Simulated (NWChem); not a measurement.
# One shape, several levels: GeH3Br (GeBrH3)

We compute a comparison of 5 runs (HF/STO-3G, HF/3-21G, B3LYP/6-31G*, PBE/pcseg-2) of GeH3Br (GeBrH3). 

The calculation is run with NWChem 7.3.0.

**What is known from experiment.**

The values concern the free molecule in the gas phase, which has $C_{3v}$ symmetry and therefore three $a_1$ and three doubly degenerate $e$ fundamentals. A reference work on vibrational spectroscopy gives all six. The Ge–H stretches are at $2116\ \mathrm{cm^{-1}}$ ($\nu_1$, $a_1$) and $2127.0\ \mathrm{cm^{-1}}$ ($\nu_4$, $e$) [1]. The GeH$_3$ deformations follow at $833\ \mathrm{cm^{-1}}$ ($\nu_2$, $a_1$) and $871.4\ \mathrm{cm^{-1}}$ ($\nu_5$, $e$), and the GeH$_3$ rock at $578.1\ \mathrm{cm^{-1}}$ ($\nu_6$, $e$) [1]. The Ge–Br stretch is the lowest, at $305\ \mathrm{cm^{-1}}$ ($\nu_3$, $a_1$) [1]. These are observed fundamentals, not harmonic wavenumbers. The difference matters most for the two Ge–H stretches, where anharmonicity places the fundamental below the harmonic value by some tens of $\mathrm{cm^{-1}}$, more than the separation between the two modes.

For the Ge–Br bond length, one reference work gives $2.297\ \mathrm{Å}$ [2], and another gives $2.299\ \mathrm{Å}$, from microwave and infrared spectroscopy [3]. The two compiled values differ by only $0.002\ \mathrm{Å}$. They serve to check a calculated bond length to about a hundredth of an ångström, but not to decide between methods whose results differ by a few thousandths.

Sources

[1] a printed reference work, on vibrational frequencies of small polyatomic molecules
[2] a printed reference work, on bond lengths, covalent radii and electronegativity differences
[3] a printed reference work, on gas-phase molecular structures, bond lengths and angles

The runs below aren't set against these values.

## 1. Starting point

GeH3Br has 5 atoms, charge 0, and is taken as a singlet. As SMILES, `[H][Ge]([H])([H])[Br]`. The shape comes from GFN2-xTB, which is rough for such elements, and wasn't checked as a minimum.

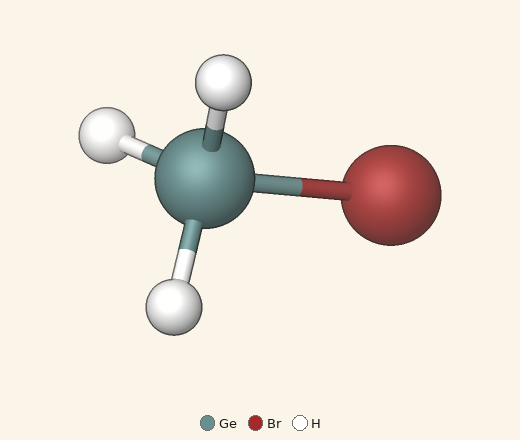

The structure, seen from a chosen angle (germanium teal, bromine red, hydrogen white).

## 2. Energy and forces at HF/STO-3G (run 1)

brgeh3.nw

```
start brgeh3
title "BrGeH3 hf"
memory total 2200 mb
charge 0

geometry units angstrom noautosym nocenter noautoz
Ge   -0.000710    0.002030   -0.184820
Br    0.012120   -0.020250    2.073140
H     1.427480    0.010840   -0.638550
H    -0.723430    1.242790   -0.613540
H    -0.715460   -1.235420   -0.636230
end

basis spherical bse
Ge library STO-3G
Br library STO-3G
H library STO-3G
end

scf
thresh 1e-08
maxiter 80
end

task scf gradient
```

Command:

```bash
$ nwchem brgeh3.nw > brgeh3.out
```

Output:

```text
[...]
  functions       =    39
[...]
  wavefunction    = RHF
[...]
         Total SCF energy =  -4598.223637637130
      One-electron energy =  -7074.369251689961
      Two-electron energy =   2160.970194747558
 Nuclear repulsion energy =    315.175419305273
        Time for solution =      1.4s
[...]
                         RHF ENERGY GRADIENTS
    atom               coordinates                        gradient
                 x          y          z           x          y          z
   1 Ge     -0.001342   0.003836  -0.349259    0.000262  -0.000126   0.022695
   2 Br      0.022903  -0.038267   3.917667   -0.000079   0.000021  -0.006334
   3 H       2.697546   0.020485  -1.206685    0.025593   0.000132  -0.005648
   4 H      -1.367084   2.348533  -1.159422   -0.012950   0.022166  -0.005183
   5 H      -1.352023  -2.334605  -1.202300   -0.012826  -0.022192  -0.005530
[...]
```

Run time: 3 s. Hardware: 1 thread of AMD EPYC 9R45 (Zen 5), shared host; peak memory 0.1 GiB.

## 3. Energy and gradient at HF/3-21G (run 2)

nw.nw

```
start nw
title "GeBrH3"
memory 2200 mb
geometry units angstrom noautosym nocenter noautoz
   Ge   -0.000710    0.002030   -0.184820
   Br    0.012120   -0.020250    2.073140
   H     1.427480    0.010840   -0.638550
   H    -0.723430    1.242790   -0.613540
   H    -0.715460   -1.235420   -0.636230
end
basis spherical bse
   Ge library 3-21G
   Br library 3-21G
   H library 3-21G
end
scf
   thresh 1e-08
   maxiter 80
   print medium
end
task scf gradient
```

Command:

```bash
$ nwchem nw.nw > nw.out
```

Output:

```text
[...]
  functions       =    50
[...]
  wavefunction    = RHF
[...]
         Total SCF energy =  -4627.134900939634
      One-electron energy =  -7085.355883324051
      Two-electron energy =   2143.045563079144
 Nuclear repulsion energy =    315.175419305273
        Time for solution =      1.8s
[...]
                         RHF ENERGY GRADIENTS
    atom               coordinates                        gradient
                 x          y          z           x          y          z
   1 Ge     -0.001342   0.003836  -0.349259    0.000242  -0.000195   0.027428
   2 Br      0.022903  -0.038267   3.917667   -0.000283   0.000388  -0.042980
   3 H       2.697546   0.020485  -1.206685   -0.009871  -0.000087   0.005220
   4 H      -1.367084   2.348533  -1.159422    0.004992  -0.008640   0.005064
   5 H      -1.352023  -2.334605  -1.202300    0.004920   0.008533   0.005268
[...]
```

Run time: 3.3 s. Hardware: 1 thread of AMD EPYC 9R45 (Zen 5), shared host; peak memory 0.1 GiB.

Run 3 isn't shown in full; the table further down has it.

## 4. Energy and forces at B3LYP/6-31G(d) (Cartesian functions) (run 4)

run.nw

```
start run
memory stack 880 mb heap 220 mb global 1100 mb
charge 0

geometry units angstroms noautosym nocenter noautoz
Ge      -0.000710       0.002030      -0.184820
Br       0.012120      -0.020250       2.073140
H        1.427480       0.010840      -0.638550
H       -0.723430       1.242790      -0.613540
H       -0.715460      -1.235420      -0.636230
end

basis
* library 6-31G*
end

dft
xc b3lyp
grid xfine
convergence energy 1e-08
iterations 100
mulliken
end

task dft gradient
```

Command:

```bash
$ nwchem run.nw > run.out
```

Output:

```text
[...]
          Wavefunction type:  closed shell.
          No. of atoms     :     5
          No. of electrons :    70
[...]
          Charge           :     0
          Spin multiplicity:     1
[...]
          AO basis - number of functions:    76
[...]
              XC Information
              --------------
                         B3LYP Method XC Potential
                     Hartree-Fock (Exact) Exchange  0.200
                        Slater Exchange Functional  0.800 local
                    Becke 1988 Exchange Functional  0.720 non-local
              Lee-Yang-Parr Correlation Functional  0.810
                  VWN I RPA Correlation Functional  0.190 local
[...]
 d= 0,ls=0.0,diis     1  -4652.4413090152 -4.97D+03  1.32D-02  2.17D+00     2.1
[...]
 d= 0,ls=0.0,diis     8  -4652.4805626062 -1.04D-09  5.23D-06  1.94D-07    12.1
         Total DFT energy =    -4652.480562606217
      One electron energy =    -7105.949150948735
           Coulomb energy =     2309.788375650967
    Exchange-Corr. energy =     -171.495206613723
 Nuclear repulsion energy =      315.175419305273
[...]
  wavefunction    = closed shell
                         DFT ENERGY GRADIENTS
    atom               coordinates                        gradient
                 x          y          z           x          y          z
   1 Ge     -0.001342   0.003836  -0.349259    0.000131  -0.000034   0.010497
   2 Br      0.022903  -0.038267   3.917667   -0.000180   0.000225  -0.025960
   3 H       2.697546   0.020485  -1.206685   -0.014008  -0.000097   0.005222
   4 H      -1.367084   2.348533  -1.159422    0.007079  -0.012208   0.004990
   5 H      -1.352023  -2.334605  -1.202300    0.006978   0.012114   0.005251
[...]
```

Wall time 20 s (1 thread of AMD EPYC 9R45 (Zen 5), shared host); peak memory 0.14 GiB.

## 5. Energy and gradient at PBE/pcseg-2 (run 5)

run.py

```python
from ase import Atoms
from ase.calculators.nwchem import NWChem

molecule = Atoms(['Ge', 'Br', 'H', 'H', 'H'], positions=[
    [-0.000710, 0.002030, -0.184820],
    [0.012120, -0.020250, 2.073140],
    [1.427480, 0.010840, -0.638550],
    [-0.723430, 1.242790, -0.613540],
    [-0.715460, -1.235420, -0.636230],
])

calc = NWChem(
    label='sp',
    theory='dft',
    memory='2200 mb',
    basis='pcseg-2',
    basispar='spherical bse',
    dft={'xc': 'xpbe96 cpbe96', 'mult': '1', 'grid': 'fine', 'convergence': 'energy 1e-08', 'iterations': '100', 'mulliken': None},
)
molecule.calc = calc

forces = molecule.get_forces()
print(f"energy = {molecule.get_potential_energy():.6f} eV")
print("forces (eV/A):")
for s, f in zip(molecule.symbols, forces):
    print(f"{s:2s} {f[0]:10.5f} {f[1]:10.5f} {f[2]:10.5f}")
print("dipole (e A):", molecule.get_dipole_moment().round(4))
```

Command:

```bash
$ export ASE_NWCHEM_COMMAND="nwchem PREFIX.nwi > PREFIX.nwo"
$ python run.py
```

Output:

```text
energy = -126597.622507 eV
forces (eV/A):
Ge   -0.00566    0.00051   -0.38165
Br    0.00797   -0.00972    1.13483
H     0.71909    0.00483   -0.25464
H    -0.36330    0.62637   -0.24266
H    -0.35815   -0.62195   -0.25593
dipole (e A): [-0.0017  0.0036 -0.3465]
```

The calculator wrote sp.nwi:

```
title "sp"

permanent_dir sp

scratch_dir sp

start sp

geometry units angstrom nocenter noautosym noautoz
  Ge -7.1000000000000002e-04 2.0300000000000001e-03 -1.8482000000000001e-01
  Br 1.2120000000000001e-02 -2.0250000000000001e-02 2.0731400000000000e+00
  H  1.4274800000000001e+00 1.0840000000000001e-02 -6.3854999999999995e-01
  H  -7.2343000000000002e-01 1.2427900000000001e+00 -6.1353999999999997e-01
  H  -7.1545999999999998e-01 -1.2354200000000000e+00 -6.3622999999999996e-01
end

memory 2200 mb

basis spherical bse noprint
   * library pcseg-2
end

dft
  xc xpbe96 cpbe96
  mult 1
  grid fine
  convergence energy 1e-08
  iterations 100
  mulliken
end

task dft gradient
```

sp.nwo:

```text
Northwest Computational Chemistry Package (NWChem) 7.3.0
             --------------------------------------------------------

           Job information
           ---------------

    nwchem branch   = 7.3.0
    use scalapack   = T
    input           = sp.nwi
    prefix          = sp.
    data base       = sp/sp.db
    status          = startup
    nproc           =        1

           Memory information
           ------------------

[... 5 lines left out ...]
    hardfail = no
[... 99 lines left out ...]
  convergence criterion.
[... 39 lines left out ...]
          Spatial weights used:  Erf1
[... 32 lines left out ...]
 1-e energy   =   -7109.972690
[... 43 lines left out ...]
           Coulomb energy =     2312.360557337669
[... 976 lines left out ...]
          Convergence on density requested:  1.00D-05
[... 25 lines left out ...]
          total energy or number of iterations.
[... 36 lines left out ...]
                 ----------------------------------------
                 |  Time  |  1-e(secs)   |  2-e(secs)   |
                 ----------------------------------------
                 |  CPU   |       0.01   |      20.25   |
                 ----------------------------------------
                 |  WALL  |       0.01   |      20.25   |
                 ----------------------------------------

 Task  times  cpu:       67.2s     wall:       67.2s
 Total times  cpu:       67.2s     wall:       67.2s
```

It took 68 s on 1 thread of AMD EPYC 9R45 (Zen 5), shared host; peak memory 0.15 GiB.

## 6. The series

| run | level | iteration cap | module | energy (Eh) | dipole moment (D) | HOMO energy (eV) | LUMO energy (eV) | wall time |
| --- | --- | --- | --- | --- | --- | --- | --- | --- |
| 1 | HF/STO-3G | 80 | scf | -4598.223638 | 2.26 | -8.32 | 9.12 | 3 s |
| 2 | HF/3-21G | 80 | scf | -4627.134901 | 2.63 | -10.94 | 2.97 | 3.3 s |
| 3 | B3LYP/6-31G* (spherical functions) | 100 | dft | -4652.466802 | – | – | – | 20 s |
| 4 | B3LYP/6-31G* (Cartesian functions) | 100 | dft | -4652.480563 | 1.95 | -7.89 | -0.65 | 20 s |
| 5 | PBE/pcseg-2 | 100 | dft | -4652.376854 | 1.66 | -7.03 | -1.34 | 68 s |

## 7. Summary of results

| quantity | value |
| --- | --- |
| run 5: total energy | -4652.37685 Eh |
| run 5: dipole moment | 1.66 D |
| run 5: HOMO energy | -7.03 eV |
| run 5: LUMO energy | -1.34 eV |
| run 5: HOMO–LUMO gap | 5.69 eV |
| run 5: largest force on an atom | 1.135 eV/Å |

**Reading.** Over runs 1, 2, 4, 5 the dipole moment (its size) runs from 1.66 D (PBE/pcseg-2) to 2.63 D (HF/3-21G). The two ends differ in method and basis. Over runs 1, 2, 4, 5 the HOMO–LUMO gap runs from 5.69 eV (PBE/pcseg-2) to 17.44 eV (HF/STO-3G). Totals of different functionals can't be ranked against each other. In run 1 the basis is minimal, so the values are rough. All runs together took 1.9 min, the longest 68 s.
